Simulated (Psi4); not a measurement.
# doublet [OF2]+: levels of theory compared

Aim: a comparison of 4 runs (UB3LYP/cc-pVTZ, UBLYP/cc-pVTZ, USVWN5/cc-pVTZ, UTPSS/cc-pVTZ) of doublet [OF2]+. 

The results are computed with Psi4 1.11.

2 further runs of the same task are left out: 2 set aside as unsound or not needed.

**What is known from experiment.**

Oxygen difluoride, F₂O: measured properties of the free molecule

Oxygen difluoride is a bent molecule of C₂ᵥ symmetry, in which two equal single bonds join the fluorine atoms to a central oxygen that keeps two lone pairs. All values here are for the gas and come from reference works.

Microwave spectroscopy gives an equilibrium O–F distance of 1.4053 Å and an equilibrium F–O–F angle of 103.07° [6]. Another compilation lists 1.42 Å [5], an older value that is too long by about 0.015 Å. The angle hardly changes between compilations: 103.1° for the effective r₀ structure [4] and 103.2° [5].

Because the two fluorine atoms lie close to the axis of least inertia, the molecule is a near-prolate asymmetric top. Its rotational constants in the ground vibrational level are A₀ = 1.961 cm⁻¹, B₀ = 0.363 cm⁻¹ and C₀ = 0.306 cm⁻¹ [4].

Although the bonds are polar, the total dipole moment is small, listed as 0.297 D [7] and 0.30 D [8]. A further entry of 0.2 D [5] is old and coarse, and is too low.

The bonds are weak, and the molecule lies slightly above its elements in enthalpy. The formation enthalpy of the ideal gas at 0 K is 6.40 ± 0.38 kcal/mol [3]. The standard enthalpy of formation is given as 24.7 kJ/mol [1], or about 5.9 kcal/mol; an older compiled value at 298.15 K is 5.5 kcal/mol [2], which is somewhat low. The step from 6.40 to 5.9 kcal/mol is about what the heat contents of the molecule and its elements require between 0 K and room temperature. Zero-point energy matters here: it raises the 0 K formation enthalpy by roughly 0.7 kcal/mol over the static reaction energy, which is more than the quoted uncertainty.

Sources

[1] a printed reference work, on thermochemical data of elements and inorganic compounds
[2] a printed reference work, on heats and free energies of formation, inorganic compounds
[3] a printed reference work, on enthalpies of formation of small gas molecules
[4] a printed reference work, on rotational constants and geometry of small molecules
[5] a printed reference work, on dipole moments and bond data of small molecules
[6] a printed reference work, on gas-phase molecular structures of inorganic molecules
[7] a printed reference work, on dielectric and surface properties of inorganic substances
[8] a printed reference work, on bond lengths and dipole moments of small molecules

This is context; the session makes no direct comparison.

### 1 Starting point

[OF2]+: 3 atoms, total charge +1, spin state doublet. As SMILES of the parent species, `FOF`. Geometry: relaxed at PBE0-D4/def2-TZVP. That shape belongs to the parent species and isn't relaxed for this state.

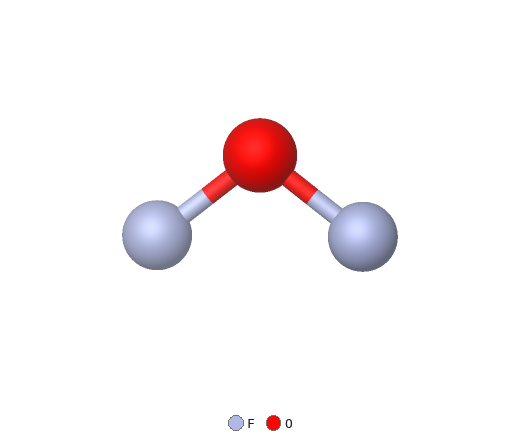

Viewed from a chosen angle; fluorine light blue, oxygen red.

### 2 A single-point energy at UB3LYP/cc-pVTZ (run 1)

Input file f2o.xyz:

```xyz
3
F2O
F      0.953290    -0.339960     0.488270
O      0.000520     0.563910     0.062040
F     -0.953810    -0.223960    -0.550310
```

Input file calc.py:

```python
import psi4

psi4.set_memory('2200 MB')
psi4.set_num_threads(1)
psi4.set_output_file('run.log', False)

with open('f2o.xyz') as f:
    atoms = ''.join(f.readlines()[2:])
geom = psi4.geometry('1 2\n' + atoms + 'symmetry c1')

options = {'basis': 'cc-pVTZ', 'reference': 'uks', 'puream': True, 'e_convergence': 1e-09, 'd_convergence': 1e-08, 'scf_type': 'pk', 'dft_radial_points': 99, 'dft_spherical_points': 590, 'maxiter': 100}
psi4.set_options(options)

result, w = psi4.energy("B3LYP", return_wfn=True)
psi4.oeprop(w, "QUADRUPOLE", "DIPOLE", "WIBERG_LOWDIN_INDICES")
print('E =', round(result, 9))
```

Launch:

```sh
$ python calc.py
```

run.log:

```text
[...]
  Running in c1 symmetry.
[...]
  Nuclear repulsion =   74.899326329014286
[...]
  Multiplicity = 2
[...]
  Nalpha       = 13
  Nbeta        = 12
[...]
    Number of basis functions: 90
[...]
   @UKS iter   1:  -274.16976850538560    2.30209e-01   6.36792e-03 ADIIS/DIIS
[...]
   @UKS iter  14:  -274.28624880705473   -1.19371e-12   2.91040e-09 DIIS
[...]
   @S^2 Observed:                7.537960778E-01
[...]
    Orbital Energies [Eh]
    ---------------------
    Alpha Occupied:
       1A    -25.194862     2A    -25.194854     3A    -19.856842
       4A     -1.780322     5A     -1.641641     6A     -1.373663
       7A     -1.034523     8A     -1.001456     9A     -0.989173
      10A     -0.870728    11A     -0.843496    12A     -0.831299
      13A     -0.791990
    Alpha Virtual:
      14A     -0.500197    15A     -0.468109    16A      0.184692
      17A      0.186418    18A      0.187602    19A      0.326680
      20A      0.371922    21A      0.398685    22A      0.421783
      23A      0.432150    24A      0.467589    25A      0.556467
[...]
  @UKS Final Energy:  -274.28624880705473
   => Energetics <=
    Nuclear Repulsion Energy =             74.8993263290142863
    One-Electron Energy =                -519.9427900903774571
    Two-Electron Energy =                 194.0344590939141654
    DFT Exchange-Correlation Energy =     -23.2772441396057097
    Empirical Dispersion Energy =           0.0000000000000000
    VV10 Nonlocal Energy =                  0.0000000000000000
    Total Energy =                       -274.2862488070547329
[...]
 Multipole Moments:
 ------------------------------------------------------------------------------------
     Multipole            Electronic (a.u.)      Nuclear  (a.u.)        Total (a.u.)
 ------------------------------------------------------------------------------------
 L = 1.  Multiply by 2.5417464519 to convert [e a0] to [Debye]
 Dipole X            :         -0.0101720            0.0256463            0.0154743
 Dipole Y            :         -0.1897609            0.4778271            0.2880662
 Dipole Z            :         -0.0000000           -0.0000000           -0.0000000
 Magnitude           :                                                    0.2884816
 L = 2.  Multiply by 1.3450342976 to convert [e a0^2] to [Debye ang]
 Quadrupole XX       :        -82.6017380           75.8191544           -6.7825836
 Quadrupole XY       :          3.2017131           -3.2995260           -0.0978129
[...]
```

The script printed:

```text
E = -274.286248807
```

Wall time 33 s (1 thread of Intel Xeon at 2.50GHz (Skylake/Cascade Lake), shared host); peak memory 0.73 GiB.

### 3 Energy and forces at UBLYP/cc-pVTZ (run 2)

Input file calc.in:

```
memory 2.2 GB

molecule {
  1 2
  F
  O 1 r2
  F 2 r3 1 a3

  r2 = 1.380733
  r3 = 1.380745
  a3 = 103.90453
  symmetry c1
}

set {
  basis cc-pVTZ
  reference uks
  puream true
  e_convergence 1e-09
  d_convergence 1e-08
  scf_type pk
  dft_radial_points 99
  dft_spherical_points 590
  maxiter 100
}

E, wfn = gradient("blyp", return_wfn=True)
```

Launch:

```sh
$ psi4 -i calc.in -o calc.out -n 1
```

calc.out:

```text
[...]
  Running in c1 symmetry.
[...]
  Nuclear repulsion =   74.899333547315663
[...]
  Multiplicity = 2
[...]
  Nalpha       = 13
  Nbeta        = 12
[...]
    Number of basis functions: 90
[...]
   @UKS iter   1:  -274.23674265706262    2.60806e-01   5.22482e-03 DIIS/ADIIS
[...]
   @UKS iter  12:  -274.31199060564899   -4.79758e-11   9.28550e-09 DIIS
[...]
   @S^2 Observed:                7.516922163E-01
[...]
    Orbital Energies [Eh]
    ---------------------
    Alpha Occupied:
       1A    -24.785997     2A    -24.785993     3A    -19.470929
       4A     -1.656353     5A     -1.525428     6A     -1.264824
       7A     -0.969696     8A     -0.914775     9A     -0.907080
      10A     -0.790012    11A     -0.771870    12A     -0.756328
      13A     -0.707359
    Alpha Virtual:
      14A     -0.535900    15A     -0.505190    16A      0.153146
      17A      0.156116    18A      0.159424    19A      0.287995
      20A      0.331790    21A      0.358550    22A      0.380962
      23A      0.394376    24A      0.429346    25A      0.515262
[...]
  @UKS Final Energy:  -274.31199060564899
   => Energetics <=
    Nuclear Repulsion Energy =             74.8993335473156634
    One-Electron Energy =                -520.0299369108452083
    Two-Electron Energy =                 199.6246286620557271
    DFT Exchange-Correlation Energy =     -28.8060159041751866
    Empirical Dispersion Energy =           0.0000000000000000
    VV10 Nonlocal Energy =                  0.0000000000000000
    Total Energy =                       -274.3119906056489867
[...]
 Multipole Moments:
 ------------------------------------------------------------------------------------
     Multipole            Electronic (a.u.)      Nuclear  (a.u.)        Total (a.u.)
 ------------------------------------------------------------------------------------
 L = 1.  Multiply by 2.5417464519 to convert [e a0] to [Debye]
 Dipole X            :          0.1820916           -0.3768309           -0.1947393
 Dipole Y            :          0.1425241           -0.2949151           -0.1523910
 Dipole Z            :         -0.0000000            0.0000000           -0.0000000
 Magnitude           :                                                    0.2472780
[...]
  -Total Gradient:
     Atom            X                  Y                   Z
    ------   -----------------  -----------------  -----------------
       1        0.010469208062     0.012669903228     0.000000000000
       2       -0.025264114353    -0.019768385835    -0.000000000000
       3        0.014818257109     0.007116751817     0.000000000000
[...]
```

It took 53 s on 1 thread of Intel Xeon at 2.50GHz (Skylake/Cascade Lake), shared host; peak memory 0.73 GiB.

Run 3 isn't shown in full; the table further down has it.

### 4 Energy and forces at UTPSS/cc-pVTZ (run 4)

Input file input.in:

```
memory 2200 MB

molecule {
  1 2
  F      0.953290    -0.339960     0.488270
  O      0.000520     0.563910     0.062040
  F     -0.953810    -0.223960    -0.550310
  units angstrom
  symmetry c1
}

set {
  basis                cc-pVTZ
  reference            uks
  puream               true
  e_convergence        1e-09
  d_convergence        1e-08
  scf_type             pk
  dft_radial_points    99
  dft_spherical_points 590
  maxiter              100
}

energy_value, wavefunction = gradient("tpss", return_wfn=True)
oeprop(wavefunction, "MULLIKEN_CHARGES", "WIBERG_LOWDIN_INDICES", "QUADRUPOLE")
```

Launch:

```sh
$ psi4 -i input.in -o input.out -n 1
```

input.out, shortened:

```text
[...]
  Running in c1 symmetry.
[...]
  Nuclear repulsion =   74.899326329014286
[...]
  Multiplicity = 2
[...]
  Nalpha       = 13
  Nbeta        = 12
[...]
    Number of basis functions: 90
[...]
   @UKS iter   1:  -274.26412856933678    2.47502e-01   5.34741e-03 ADIIS/DIIS
[...]
   @UKS iter  13:  -274.34386729644598   -7.95808e-13   5.69689e-10 DIIS
[...]
   @S^2 Observed:                7.520478557E-01
[...]
  @UKS Final Energy:  -274.34386729644598
   => Energetics <=
    Nuclear Repulsion Energy =             74.8993263290142863
    One-Electron Energy =                -520.0546214974585837
    Two-Electron Energy =                 199.6637678153377351
    DFT Exchange-Correlation Energy =     -28.8523399433394268
    Empirical Dispersion Energy =           0.0000000000000000
    VV10 Nonlocal Energy =                  0.0000000000000000
    Total Energy =                       -274.3438672964459784
[...]
  -Total Gradient:
     Atom            X                  Y                   Z
    ------   -----------------  -----------------  -----------------
       1        0.012723481002    -0.023770845434    -0.000000000000
       2        0.002472101897     0.046005715602     0.000000000000
       3       -0.015197727474    -0.022274717874    -0.000000000000
[...]
 Multipole Moments:
 ------------------------------------------------------------------------------------
     Multipole            Electronic (a.u.)      Nuclear  (a.u.)        Total (a.u.)
 ------------------------------------------------------------------------------------
 L = 1.  Multiply by 2.5417464519 to convert [e a0] to [Debye]
 Dipole X            :         -0.0118908            0.0256463            0.0137555
 Dipole Y            :         -0.2217796            0.4778271            0.2560475
 Dipole Z            :          0.0000000           -0.0000000            0.0000000
 Magnitude           :                                                    0.2564168
 L = 2.  Multiply by 1.3450342976 to convert [e a0^2] to [Debye ang]
 Quadrupole XX       :        -82.4532485           75.8191544           -6.6340941
 Quadrupole XY       :          3.1964308           -3.2995260           -0.1030952
[...]
  Mulliken Charges: (a.u.)
   Center  Symbol    Alpha    Beta     Spin     Total
[...]
```

It took 1.7 min on 1 thread of Intel Xeon at 2.50GHz (Skylake/Cascade Lake), shared host; peak memory 1.3 GiB.

### 5 Overview of the runs

```tsv
run	level	task	energy (Eh)	HOMO energy (eV)	LUMO energy (eV)	⟨S²⟩	wall time
1	UB3LYP/cc-pVTZ	energy	-274.286249	-21.55	-16.95	0.754	33 s
2	UBLYP/cc-pVTZ	gradient	-274.311991	-19.25	-17.59	0.752	53 s
3	USVWN5/cc-pVTZ	gradient	-272.530519	-19.36	-18.02	0.751	42 s
4	UTPSS/cc-pVTZ	gradient	-274.343867	-19.56	-17.54	0.752	1.7 min
```

### 6 Results

```
                                 quantity          value
                      run 4: total energy  -274.34387 Eh
run 4: HOMO energy (highest over α and β)      -19.56 eV
 run 4: LUMO energy (lowest over α and β)      -17.54 eV
                              run 4: ⟨S²⟩          0.752
          run 4: largest force on an atom     2.369 eV/Å
```

In words: Totals of different functionals can't be ranked against each other. All runs together took 3.9 min, the longest 1.7 min.
